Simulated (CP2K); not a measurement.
# Pade/SZV-MOLOPT-SR-GTH (core potential) run of CH6Si (methylsilane)

What is the energy change on altering one bond length of CH6Si (methylsilane) at Pade/SZV-MOLOPT-SR-GTH (core potential)? 

Program for the calculation: CP2K 2026.2.

**What is known from experiment.**

Methylsilane is a symmetric rotor whose threefold axis runs along the C–Si bond. A compilation of rotational spectroscopy gives the rotational constant B, perpendicular to that axis, as 10968.96 MHz [5]. The compiled C–Si bond length is 1.867 Å [4], and the compiled electric dipole moment of the gas-phase molecule is 0.735 D [1].

The gas-phase heat of formation from the elements is listed as −8.0 kcal/mol, a compiled experimental value [3]. For breaking one Si–H bond to give CH₃SiH₂ and H, a reference work lists an enthalpy of 374.9 kJ/mol at 298 K [6]; this is an older value, and later work puts it higher. Zero-point energy, only partly offset by thermal terms, places this enthalpy roughly 20 kJ/mol below the static bond energy.

Fragmentation on ionization was studied in the gas phase by electron impact with the retarding potential difference method. The compiled appearance energies are 11.45 ± 0.05 eV for CH₄Si⁺, formed with loss of H₂, 11.80 ± 0.05 eV for CH₅Si⁺, formed with loss of H, and 14.05 ± 0.05 eV for CH₃Si⁺, formed with loss of H₂ and H [2]. Among these three channels, loss of H₂ thus opens first, 0.35 eV below loss of a hydrogen atom. These energies are onsets of ion formation, not adiabatic reaction energies.

Sources

[1] a printed reference work, on gas-phase electric dipole moments of small molecules
[2] a printed reference work, on ionization and appearance potentials of silicon compounds
[3] a printed reference work, on calculated and experimental heats of formation of molecules
[4] a printed reference work, on pi bonding and geometry of small molecules
[5] a printed reference work, on rotational energy levels of symmetric rotor molecules
[6] a printed reference work, on bond dissociation energies of polyatomic molecules

The runs below aren't set against these values.

**1. The molecule**

CH6Si has 8 atoms, charge 0, and is taken as a singlet. As SMILES, `C[SiH3]`. Geometry: relaxed at PBE0-D4/def2-TZVP.

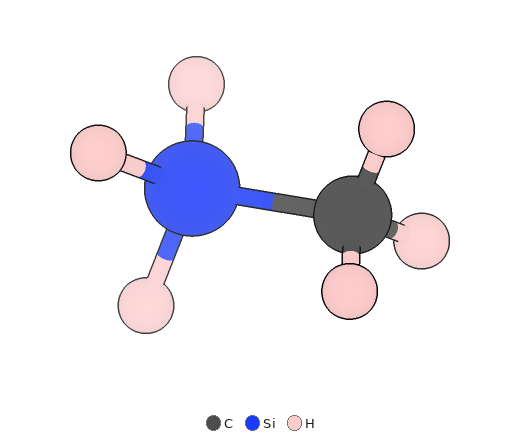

The structure, seen from a chosen angle (carbon dark grey, silicon blue, hydrogen pink).

**2. The energy at Pade/SZV-MOLOPT-SR-GTH (core potential)**

Input file run.inp:

```
&GLOBAL
 PROJECT run
 RUN_TYPE ENERGY
 PRINT_LEVEL MEDIUM
&END GLOBAL

&FORCE_EVAL
 METHOD QUICKSTEP
 &DFT
  BASIS_SET_FILE_NAME BASIS_MOLOPT
  POTENTIAL_FILE_NAME GTH_POTENTIALS
  CHARGE 0
  MULTIPLICITY 1
  &QS
   METHOD GPW
   EPS_DEFAULT 1.0E-10
  &END QS
  &MGRID
   CUTOFF 400
   REL_CUTOFF 50
   NGRIDS 4
  &END MGRID
  &POISSON
   PERIODIC NONE
   POISSON_SOLVER MULTIPOLE
  &END POISSON
  &SCF
   SCF_GUESS ATOMIC
   EPS_SCF 1.0E-06
   MAX_SCF 80
   ADDED_MOS 5
   &DIAGONALIZATION
    ALGORITHM STANDARD
   &END DIAGONALIZATION
   &MIXING
    METHOD DIRECT_P_MIXING
    ALPHA 0.4
   &END MIXING
  &END SCF
  &XC
   &XC_FUNCTIONAL PADE
   &END XC_FUNCTIONAL
  &END XC
  &PRINT
   &MOMENTS
    PERIODIC F
    REFERENCE COM
    MAX_MOMENT 1
   &END MOMENTS
   &MO ON
    ENERGIES T
    OCCUPATION_NUMBERS T
    NDIGITS 6
    &EACH
     QS_SCF 0
    &END EACH
    ADD_LAST NUMERIC
   &END MO
   &HIRSHFELD OFF
   &END HIRSHFELD
  &END PRINT
 &END DFT
 &SUBSYS
  &CELL
   ABC [angstrom] 9.8 9.9 10.4
   PERIODIC NONE
  &END CELL
  &COORD
   C     -0.181500     0.239740    -0.940300
   Si     0.162420    -0.214550     0.841500
   H     -1.240470     0.112510    -1.175580
   H      0.395470    -0.391420    -1.619800
   H      0.086600     1.280720    -1.133860
   H     -0.624960     0.646220     1.765390
   H      1.605560    -0.040010     1.159870
   H     -0.203110    -1.633210     1.102780
  &END COORD
  &TOPOLOGY
   &CENTER_COORDINATES
   &END CENTER_COORDINATES
  &END TOPOLOGY
  &KIND C
   BASIS_SET SZV-MOLOPT-SR-GTH-q4
   POTENTIAL GTH-PADE-q4
  &END KIND
  &KIND Si
   BASIS_SET SZV-MOLOPT-SR-GTH-q4
   POTENTIAL GTH-PADE-q4
  &END KIND
  &KIND H
   BASIS_SET SZV-MOLOPT-SR-GTH-q1
   POTENTIAL GTH-PADE-q1
  &END KIND
 &END SUBSYS
&END FORCE_EVAL
```

Launch:

```
$ OMP_NUM_THREADS=1 cp2k.psmp -i run.inp > run.out 2>&1
```

The program printed:

```text
CP2K| version string:                                       CP2K version 2026.2
[...]
 GLOBAL| Method name                                                        CP2K
[...]
 GLOBAL| Run type                                                         ENERGY
[...]
 DFT| Spin restricted Kohn-Sham (RKS) calculation                            RKS
 DFT| Multiplicity                                                             1
[...]
 DFT| Charge                                                                   0
[...]
 FUNCTIONAL| PADE:
 QS| Method:                                                                 GPW
[...]
 QS| Density cutoff [a.u.]:                                                200.0
[...]
 QS| Relative density cutoff [a.u.]:                                        25.0
[...]
                             - Atoms:                                          8
[...]
                             - Spherical basis functions:                     14
[...]
 Number of electrons:                                                         14
[...]
     1 P_Mix/Diag. 0.40E+00    0.3     1.29407884       -12.0278045064 -1.20E+01
[...]
    11 DIIS/Diag.  0.25E-06    0.3     0.00000042       -13.0452450801 -1.23E-11
  *** SCF run converged in    11 steps ***
[...]
  Overlap energy of the core charge distribution:               0.00000168345994
  Self energy of the core charge distribution:                -31.65983467871347
  Core Hamiltonian energy:                                      9.49320940820761
  Hartree energy:                                              14.08485229400270
  Exchange-correlation energy:                                 -4.96347378709358
  Total energy:                                               -13.04524508013681
[...]
                     Mulliken Population Analysis
 #  Atom  Element  Kind  Atomic population                           Net charge
       1     C        1          4.453998                             -0.453998
       2     Si       2          4.142023                             -0.142023
       3     H        3          0.868804                              0.131196
       4     H        3          0.868697                              0.131303
       5     H        3          0.868785                              0.131215
       6     H        3          0.932725                              0.067275
       7     H        3          0.932468                              0.067532
       8     H        3          0.932500                              0.067500
 # Total charge                             14.000000                 -0.000000
[...]
  Dipole moment [Debye]
    X= -0.1077741E+00 Y=  0.1431153E+00 Z= -0.5671553E+00  Total=      0.5947793
 ENERGY| Total FORCE_EVAL ( QS ) energy [hartree]            -13.045245080136807
[...]
```

Run time: 4.8 s. Hardware: 1 thread of Arm Neoverse V2, shared host; peak memory 0.7 GiB.

**3. The distorted shape, same level**

Input file molecule.xyz:

```xyz
8

C     -0.456629     0.603163    -2.365704
Si     0.162420    -0.214550     0.841500
H     -1.515599     0.475933    -2.600984
H      0.120341    -0.027997    -3.045204
H     -0.188529     1.644143    -2.559264
H     -0.624960     0.646220     1.765390
H      1.605560    -0.040010     1.159870
H     -0.203110    -1.633210     1.102780
```

Input file mol.inp:

```
&GLOBAL
 PROJECT_NAME mol
 RUN_TYPE ENERGY
 PRINT_LEVEL MEDIUM
&END GLOBAL

&FORCE_EVAL
 METHOD Quickstep
 &DFT
  BASIS_SET_FILE_NAME BASIS_MOLOPT
  POTENTIAL_FILE_NAME GTH_POTENTIALS
  &QS
   METHOD GPW
   EPS_DEFAULT 1.0E-10
  &END QS
  &MGRID
   CUTOFF 400
   REL_CUTOFF 50
   NGRIDS 4
  &END MGRID
  &POISSON
   PERIODIC NONE
   POISSON_SOLVER MULTIPOLE
  &END POISSON
  &SCF
   SCF_GUESS ATOMIC
   EPS_SCF 1.0E-06
   MAX_SCF 40
   &OT
    MINIMIZER CG
    PRECONDITIONER FULL_ALL
   &END OT
   &OUTER_SCF
    EPS_SCF 1.0E-06
    MAX_SCF 10
   &END OUTER_SCF
  &END SCF
  &XC
   &XC_FUNCTIONAL PADE
   &END XC_FUNCTIONAL
  &END XC
  &PRINT
   &MOMENTS
    PERIODIC F
    REFERENCE COM
    MAX_MOMENT 1
   &END MOMENTS
   &MO_CUBES
    NLUMO 1
    NHOMO -1
    WRITE_CUBE F
   &END MO_CUBES
   &HIRSHFELD OFF
   &END HIRSHFELD
  &END PRINT
 &END DFT
 &SUBSYS
  &CELL
   ABC 10.1 10.3 11.8
   PERIODIC NONE
  &END CELL
  &TOPOLOGY
   COORD_FILE_NAME molecule.xyz
   COORD_FILE_FORMAT XYZ
   &CENTER_COORDINATES
   &END CENTER_COORDINATES
  &END TOPOLOGY
  &KIND C
   BASIS_SET SZV-MOLOPT-SR-GTH-q4
   POTENTIAL GTH-PADE-q4
  &END KIND
  &KIND Si
   BASIS_SET SZV-MOLOPT-SR-GTH-q4
   POTENTIAL GTH-PADE-q4
  &END KIND
  &KIND H
   BASIS_SET SZV-MOLOPT-SR-GTH-q1
   POTENTIAL GTH-PADE-q1
  &END KIND
 &END SUBSYS
&END FORCE_EVAL
```

Launch:

```
$ OMP_NUM_THREADS=1 cp2k.psmp -i mol.inp -o mol.out
```

The program printed, cut to the lines that bear on the results:

```text
CP2K| version string:                                       CP2K version 2026.2
[...]
 GLOBAL| Method name                                                        CP2K
[...]
 GLOBAL| Run type                                                         ENERGY
[...]
 DFT| Spin restricted Kohn-Sham (RKS) calculation                            RKS
 DFT| Multiplicity                                                             1
[...]
 DFT| Charge                                                                   0
[...]
 FUNCTIONAL| PADE:
 QS| Method:                                                                 GPW
[...]
 QS| Density cutoff [a.u.]:                                                200.0
[...]
 QS| Relative density cutoff [a.u.]:                                        25.0
[...]
                             - Atoms:                                          8
[...]
                             - Spherical basis functions:                     14
[...]
 Number of electrons:                                                         14
[...]
     1 OT CG       0.15E+00    0.3     0.67935992       -11.3195164095 -1.13E+01
[...]
    25 OT CG       0.71E-01    0.5     0.00000061       -12.8858104184 -4.43E-12
  *** SCF run converged in    25 steps ***
[...]
  Overlap energy of the core charge distribution:               0.00000168207567
  Self energy of the core charge distribution:                -31.65983467871347
  Core Hamiltonian energy:                                      9.31308906545264
  Hartree energy:                                              14.27425838529049
  Exchange-correlation energy:                                 -4.81332487249968
  Total energy:                                               -12.88581041839435
[...]
                     Mulliken Population Analysis
 #  Atom  Element  Kind  Atomic population                           Net charge
       1     C        1          4.316109                             -0.316109
       2     Si       2          4.278333                             -0.278333
       3     H        3          0.878245                              0.121755
       4     H        3          0.878347                              0.121653
[...]
  Dipole moment [Debye]
    X= -0.1402043E+00 Y=  0.1858406E+00 Z= -0.7364912E+00  Total=      0.7724074
[...]
 HOMO - LUMO gap [eV] :    2.085536
 ENERGY| Total FORCE_EVAL ( QS ) energy [hartree]            -12.885810418394353
[...]
```

Wall time 20 s (1 thread of Arm Neoverse V2, shared host); peak memory 0.82 GiB.

**4. What came out**

At Pade/SZV-MOLOPT-SR-GTH (core potential):

| quantity | value |
| --- | --- |
| first shape: total energy | -13.04525 Eh |
| first shape: dipole moment | 0.59 D |
| first shape: HOMO energy | -7.48 eV |
| first shape: LUMO energy | 5.73 eV |
| first shape: HOMO–LUMO gap | 13.21 eV |
| distorted shape: total energy | -12.88581 Eh |
| distorted shape: dipole moment | 0.77 D |
| distorted shape: HOMO energy | -4.66 eV |
| distorted shape: LUMO energy | -2.57 eV |
| distorted shape: HOMO–LUMO gap | 2.09 eV |
| energy change with the C1–Si2 bond stretched from 1.871 to 3.367 Å | 4.338 eV |

One bond (distorted shape) is far stretched, which a spin-restricted single reference describes badly; a broken-symmetry solution may lie lower. With the C1–Si2 bond stretched from 1.871 to 3.367 Å the energy rises by 4.34 eV (419 kJ/mol). The first shape isn't relaxed at this level, so the change isn't measured from a minimum. A restricted reference can't describe the breaking bond well at this length. The minimal basis adds a large error of its own.
